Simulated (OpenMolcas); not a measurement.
# A workflow on SiH (SMILES [SiH])

Wanted: a single-point energy (ROHF/6-311G), then a single-point energy (CASSCF(3,3)/6-311G), then a single-point energy (CASPT2(3,3)/6-311G), then the energy (SC-NEVPT2(3,3)/6-311G), then the energy (MRCI(3,3)/6-311G) of SiH. 

The calculation is run with OpenMolcas 26.06.

1 further run of the same task is left out (set aside as unsound or not needed).

**What is known from experiment.**

Silylidyne, SiH: measured properties of the free radical

All values refer to the gas-phase diatomic molecule and, apart from the plasma measurement, describe its ground state. All are taken from reference works.

Electronic spectroscopy gives the rotational constant of the X ²Π state, B_e = 7.500 cm⁻¹ [5]. For ²⁸SiH this constant corresponds to the compiled bond lengths, which are 1.520 Å [2] and 1.521 Å [3].

For the vibration, molecular spectroscopy gives a harmonic wavenumber ω_e of 2045 cm⁻¹ for ²⁸SiH [4], while another compilation has 2041.8 cm⁻¹ [2]. Both are harmonic constants, so they compare directly with a calculated harmonic frequency and not with an anharmonic fundamental.

Laser-induced fluorescence detects the radical in silane or disilane plasmas, where it is excited from X ²Π to A ²Δ at 413 nm [6]. This corresponds to a photon energy of about 3.0 eV.

The compiled dissociation energy D₀ is 3.06 eV [4]. It is counted from the lowest vibrational level, so a well depth calculated without zero-point energy should be larger by roughly 0.13 eV, which far exceeds the last digit quoted.

Compiled thermochemical data give an enthalpy of formation from the elements of 376.6 ± 8.4 kJ/mol at 298 K [1]. That uncertainty, nearly 0.1 eV, limits how closely the value can test a calculated energy.

Sources

[1] a printed reference work, on enthalpies of formation of free radicals
[2] a printed reference work, on ab initio calculations of small molecule properties
[3] a printed reference work, on bond force constants and lengths of diatomic molecules
[4] a printed reference work, on spectroscopic constants of diatomic molecules
[5] a printed reference work, on spectroscopic constants of diatomic molecules
[6] a printed reference work, on laser-induced fluorescence detection of plasma species

The runs below aren't set against these values.

## Step 1: The molecule

SiH: 2 atoms, total charge 0, spin state doublet. SMILES: `[SiH]`. The shape is that of a PBE0-D4/def2-TZVP optimisation.

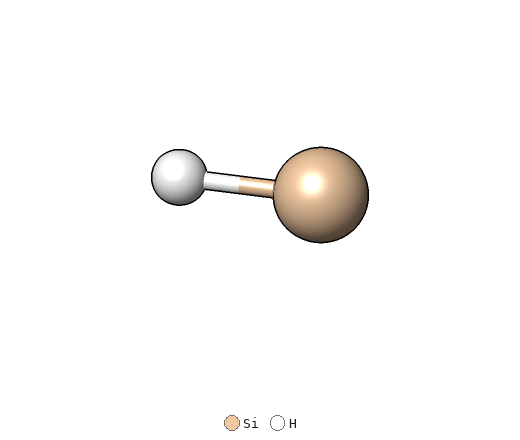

Viewed from a chosen angle; silicon light orange, hydrogen white.

## Step 2: A single-point energy at ROHF/6-311G (run 1)

Contents of step1.input:

```
>>> EXPORT MOLCAS_PRINT=2

&gateway
 baslib = $CurrDir
 coord
 2
 angstrom
 Si       0.000000       0.000000      -0.007580
 H        0.000000       0.000000       1.524140
 basis = 6-311G
 group = NoSym

&seward

&scf
 uhf
 spin = 2
 scramble = 0.25
 prorbitals = 1 1

&rasscf
 fileorb = $Project.UnaOrb
 spin = 2
 nactel = 1 0 0
 inactive = 7
 ras2 = 1
 outorbitals = Canonical
 orblisting = Nothing
```

The basis set 6-311G is read from a file made from the Basis Set Exchange's data (not shown).

Command:

```sh
$ export MOLCAS_MEM=1860
$ pymolcas step1.input > step1.log
```

The program printed:

```text
--- Start Module: gateway ---
[...]
--- Stop Module: gateway /rc=_RC_ALL_IS_WELL_ ---
[...]
      Basis functions           24
[...]
--- Start Module: scf ---
[...]
       Convergence after  17 Iterations
[...]
::    Total SCF energy                               -289.4129436735
[...]
      Total spin, S                                     0.5016799395
[...]
--- Stop Module: scf /rc=_RC_ALL_IS_WELL_ ---
[...]
--- Start Module: rasscf ---
[...]
      Number of active orbitals                  1
[...]
      Spin quantum number                      0.5
[...]
      Active orbitals                            1
[...]
      Number of CSFs                             1
[...]
      Number of root(s) required                 1
[...]
      Convergence after  7 iterations
[...]
      printout of CI-coefficients larger than  0.05 for root  1
      energy=    -289.412152
      conf/sym  1     Coeff  Weight
             1  u   1.00000 1.00000
      Natural orbitals and occupation numbers for root  1
      sym 1:   1.000000
      ************************************************************************************************************************
      *                                                    Final results                                                     *
[...]
::    RASSCF root number  1 Total energy:   -289.41215195
[...]
      Total electronic charge=   15.000000
      Total            charge=   -0.000000
[...]
      Dipole Moment (debye):
      Origin of the operator (angstrom)=    0.0000    0.0000    0.0457
                   X=  5.8038E-06               Y=  2.3340E-06               Z=  3.9863E-01           Total=  3.9863E-01
      Quadrupole Moment (debye*angstrom):
[...]
--- Stop Module: rasscf /rc=_RC_ALL_IS_WELL_ ---
[...]
```

It took 3.9 s on 1 thread of AMD EPYC 7R43 (Zen 3), shared host; peak memory 0.37 GiB.

## Step 3: The energy at CASSCF(3,3)/6-311G (run 2)

Contents of step2.input:

```
>>> EXPORT MOLCAS_PRINT=2
&GATEWAY
BasLib=$CurrDir
Coord
2
angstrom
Si       0.000000       0.000000      -0.007580
H        0.000000       0.000000       1.524140
Basis=6-311G
Group=NoSym
&SEWARD
&RASSCF
FileOrb=$CurrDir/step1.RasOrb
Spin=2
Nactel=3 0 0
Inactive=6
Ras2=3
OrbListing=Nothing
OrbAppear=Compact
```

The basis set 6-311G is read from a file made from the Basis Set Exchange's data (not shown).

Command:

```sh
$ export MOLCAS_MEM=1860
$ pymolcas step2.input > step2.log
```

The program printed:

```text
--- Start Module: gateway ---
[...]
--- Stop Module: gateway /rc=_RC_ALL_IS_WELL_ ---
--- Start Module: seward ---
[...]
      Basis functions           24
--- Stop Module: seward /rc=_RC_ALL_IS_WELL_ ---
[...]
--- Start Module: rasscf ---
[...]
      Number of active orbitals                  3
[...]
      Spin quantum number                      0.5
[...]
      Active orbitals                            3
[...]
      Number of CSFs                             8
[...]
      Number of root(s) required                 1
[...]
      Convergence after 12 iterations
[...]
      printout of CI-coefficients larger than  0.05 for root  1
      energy=    -289.424873
      conf/sym  111     Coeff  Weight
             1  2u0  -0.98926 0.97864
             8  0u2  -0.14617 0.02136
      Natural orbitals and occupation numbers for root  1
      sym 1:   1.957270   1.000000   0.042730
      ************************************************************************************************************************
      *                                                    Final results                                                     *
[...]
::    RASSCF root number  1 Total energy:   -289.42487341
[...]
      Total electronic charge=   15.000000
      Total            charge=   -0.000000
[...]
      Dipole Moment (debye):
      Origin of the operator (angstrom)=    0.0000    0.0000    0.0457
                   X=  1.2671E-08               Y=  4.5696E-09               Z=  2.0593E-01           Total=  2.0593E-01
      Quadrupole Moment (debye*angstrom):
[...]
--- Stop Module: rasscf /rc=_RC_ALL_IS_WELL_ ---
[...]
```

Wall time 3 s (1 thread of AMD EPYC 7R43 (Zen 3), shared host); peak memory 0.37 GiB.

## Step 4: The energy at CASPT2(3,3)/6-311G (run 3)

Contents of step3.inp:

```
&GATEWAY
  BASLIB=$CurrDir
  COORD
  2
  angstrom
  Si       0.000000       0.000000      -0.007580
  H        0.000000       0.000000       1.524140
  BASIS=6-311G
  GROUP=NoSym

&SEWARD

&RASSCF
  FILEORB=$CurrDir/step2.RasOrb
  SPIN=2
  NACTEL=3 0 0
  INACTIVE=6
  RAS2=3
  ORBLISTING=Nothing
  ORBAPPEAR=Compact

&CASPT2
  IMAGINARY=0.1
  FROZEN=5
```

The basis set 6-311G is read from a file made from the Basis Set Exchange's data (not shown).

Command:

```sh
$ export MOLCAS_MEM=1860
$ pymolcas step3.inp > step3.log
```

The program printed:

```text
--- Start Module: gateway ---
[...]
--- Stop Module: gateway /rc=_RC_ALL_IS_WELL_ ---
[...]
      Basis functions           24
[...]
--- Start Module: rasscf ---
[...]
      Number of active orbitals                  3
[...]
      Spin quantum number                      0.5
[...]
      Active orbitals                            3
[...]
      Number of CSFs                             8
[...]
      Number of root(s) required                 1
[...]
      Convergence after  4 iterations
[...]
      printout of CI-coefficients larger than  0.05 for root  1
      energy=    -289.424873
      conf/sym  111     Coeff  Weight
             1  2u0  -0.98926 0.97864
             8  0u2  -0.14617 0.02136
      Natural orbitals and occupation numbers for root  1
      sym 1:   1.957271   1.000000   0.042729
      ************************************************************************************************************************
      *                                                    Final results                                                     *
[...]
::    RASSCF root number  1 Total energy:   -289.42487341
[...]
      Total electronic charge=   15.000000
      Total            charge=   -0.000000
[...]
      Dipole Moment (debye):
      Origin of the operator (angstrom)=    0.0000    0.0000    0.0457
                   X=  4.7004E-09               Y=  1.3723E-09               Z=  2.0596E-01           Total=  2.0596E-01
      Quadrupole Moment (debye*angstrom):
[...]
--- Stop Module: rasscf /rc=_RC_ALL_IS_WELL_ ---
--- Start Module: caspt2 ---
[...]
 ###    WARNING: User changed nr of frozen orbitals.                         ###
 ###############################################################################
[...]
      E2 (Variational):          -0.0256238412
      Total energy:            -289.4504972521
[...]
      Reference weight:           0.98608
[...]
::    CASPT2 Root  1     Total energy:   -289.45049725
[...]
--- Stop Module: caspt2 /rc=_RC_ALL_IS_WELL_ ---
[...]
```

It took 2.9 s on 1 thread of AMD EPYC 7R43 (Zen 3), shared host; peak memory 0.37 GiB.

## Step 5: A single-point energy at SC-NEVPT2(3,3)/6-311G (run 4)

Contents of step4.input:

```
&GATEWAY
  BasLib = $CurrDir
  Coord
  2
  angstrom
  Si       0.000000       0.000000      -0.007580
  H        0.000000       0.000000       1.524140
  Basis = 6-311G
  Group = NoSym

&SEWARD

&RASSCF
  FileOrb = $CurrDir/step2.RasOrb
  Spin = 2
  Nactel = 3 0 0
  Inactive = 6
  Ras2 = 3
  OrbListing = Nothing
  OrbAppear = Compact

&CASPT2
  SC-NEVPT2
  Frozen = 5
```

The basis set 6-311G is read from a file made from the Basis Set Exchange's data (not shown).

Command:

```sh
$ export MOLCAS_MEM=1860
$ pymolcas step4.input > step4.log
```

The program printed:

```text
--- Start Module: gateway ---
[...]
--- Stop Module: gateway /rc=_RC_ALL_IS_WELL_ ---
[...]
      Basis functions           24
[...]
--- Start Module: rasscf ---
[...]
      Number of active orbitals                  3
[...]
      Spin quantum number                      0.5
[...]
      Active orbitals                            3
[...]
      Number of CSFs                             8
[...]
      Number of root(s) required                 1
[...]
      Convergence after  4 iterations
[...]
      printout of CI-coefficients larger than  0.05 for root  1
      energy=    -289.424873
      conf/sym  111     Coeff  Weight
             1  2u0  -0.98926 0.97864
             8  0u2  -0.14617 0.02136
      Natural orbitals and occupation numbers for root  1
      sym 1:   1.957271   1.000000   0.042729
      ************************************************************************************************************************
      *                                                    Final results                                                     *
[...]
::    RASSCF root number  1 Total energy:   -289.42487341
[...]
      Total electronic charge=   15.000000
      Total            charge=   -0.000000
[...]
      Dipole Moment (debye):
      Origin of the operator (angstrom)=    0.0000    0.0000    0.0457
                   X=  4.7004E-09               Y=  1.3723E-09               Z=  2.0596E-01           Total=  2.0596E-01
      Quadrupole Moment (debye*angstrom):
[...]
--- Stop Module: rasscf /rc=_RC_ALL_IS_WELL_ ---
--- Start Module: caspt2 ---
[...]
 ###    WARNING: User changed nr of frozen orbitals.                         ###
 ###############################################################################
[...]
      E2 (Variational):          -0.0244860794
[...]
      E2 (Variational):          -0.0244677622
      Total energy:            -289.4493411730
[...]
      Reference weight:           0.98704
[...]
::    SC-NEVPT2 Root  1     Total energy:   -289.44934117
[...]
--- Stop Module: caspt2 /rc=_RC_ALL_IS_WELL_ ---
[...]
```

Run time: 2.9 s. Hardware: 1 thread of AMD EPYC 7R43 (Zen 3), shared host; peak memory 0.37 GiB.

## Step 6: The energy at MRCI(3,3)/6-311G (run 5)

Contents of step5.input:

```
* HSi MRCI
&GATEWAY
BasLib = $CurrDir
Coord
2
angstrom
Si       0.000000       0.000000      -0.007580
H        0.000000       0.000000       1.524140
Basis = 6-311G
Group = NoSym
&SEWARD
&RASSCF
FileOrb = $CurrDir/step2.RasOrb
Spin = 2
Nactel = 3 0 0
Inactive = 6
Ras2 = 3
OrbListing = Nothing
OrbAppear = Compact
&MOTRA
LumOrb
Frozen = 5
&GUGA
Electrons = 5
Spin = 2
Inactive = 1
Active = 3
CIAll = 1
&MRCI
SDCI
```

The basis set 6-311G is read from a file made from the Basis Set Exchange's data (not shown).

Command:

```sh
$ export MOLCAS_MEM=1860
$ pymolcas step5.input > step5.log
```

The program printed:

```text
--- Start Module: gateway ---
[...]
--- Stop Module: gateway /rc=_RC_ALL_IS_WELL_ ---
[...]
      Basis functions           24
[...]
      Number of active orbitals                  3
[...]
      Spin quantum number                      0.5
[...]
      Active orbitals                            3
[...]
      Number of CSFs                             8
[...]
      Number of root(s) required                 1
[...]
      Convergence after  4 iterations
[...]
      printout of CI-coefficients larger than  0.05 for root  1
      energy=    -289.424873
      conf/sym  111     Coeff  Weight
             1  2u0  -0.98926 0.97864
             8  0u2  -0.14617 0.02136
      Natural orbitals and occupation numbers for root  1
      sym 1:   1.957271   1.000000   0.042729
      ************************************************************************************************************************
      *                                                    Final results                                                     *
[...]
::    RASSCF root number  1 Total energy:   -289.42487341
[...]
      Dipole Moment (debye):
      Origin of the operator (angstrom)=    0.0000    0.0000    0.0457
                   X=  4.7004E-09               Y=  1.3723E-09               Z=  2.0596E-01           Total=  2.0596E-01
      Quadrupole Moment (debye*angstrom):
[...]
      *** WARNING: Default frozen orbitals is overwritten by user input.
      *** Default values:   2
[...]
--- Start Module: guga ---
[...]
--- Stop Module: guga /rc=_RC_ALL_IS_WELL_ ---
--- Start Module: mrci ---
[...]
       (But an ACPF correction will be computed)
       USE THE DEFAULT ACPF G-VALUE GFAC=  0.40000000000000002
[...]
                      CI ENERGY:  -289.46054140
[...]
                ACPF CORRECTION:    -0.00066120
[...]
      Total electronic charge=   15.000000
      Total            charge=   -0.000000
[...]
     ACPF CORRECTION:     -0.00066120
[...]
  CI State   1     Total energy:   -289.46054140     QDav:     -0.00111579     QACPF:     -0.00066120
[...]
--- Stop Module: mrci /rc=_RC_ALL_IS_WELL_ ---
[...]
```

Run time: 3.3 s. Hardware: 1 thread of AMD EPYC 7R43 (Zen 3), shared host; peak memory 0.37 GiB.

## Step 7: Outcome

| quantity | value |
| --- | --- |
| run 1, ROHF/6-311G: total energy | -289.41215 Eh |
| run 1, ROHF/6-311G: dipole moment | 0.40 D |
| run 2, CASSCF(3,3)/6-311G: total energy | -289.42487 Eh |
| run 2, CASSCF(3,3)/6-311G: dipole moment (CASSCF density) | 0.21 D |
| run 3, CASPT2(3,3)/6-311G: total energy | -289.45050 Eh |
| run 3, CASPT2(3,3)/6-311G: dipole moment (CASSCF density) | 0.21 D |
| run 4, SC-NEVPT2(3,3)/6-311G: total energy | -289.44934 Eh |
| run 4, SC-NEVPT2(3,3)/6-311G: dipole moment (CASSCF density) | 0.21 D |
| run 5, MRCI(3,3)/6-311G: total energy | -289.46054 Eh |
| run 5, MRCI(3,3)/6-311G: dipole moment (CASSCF density) | 0.21 D |
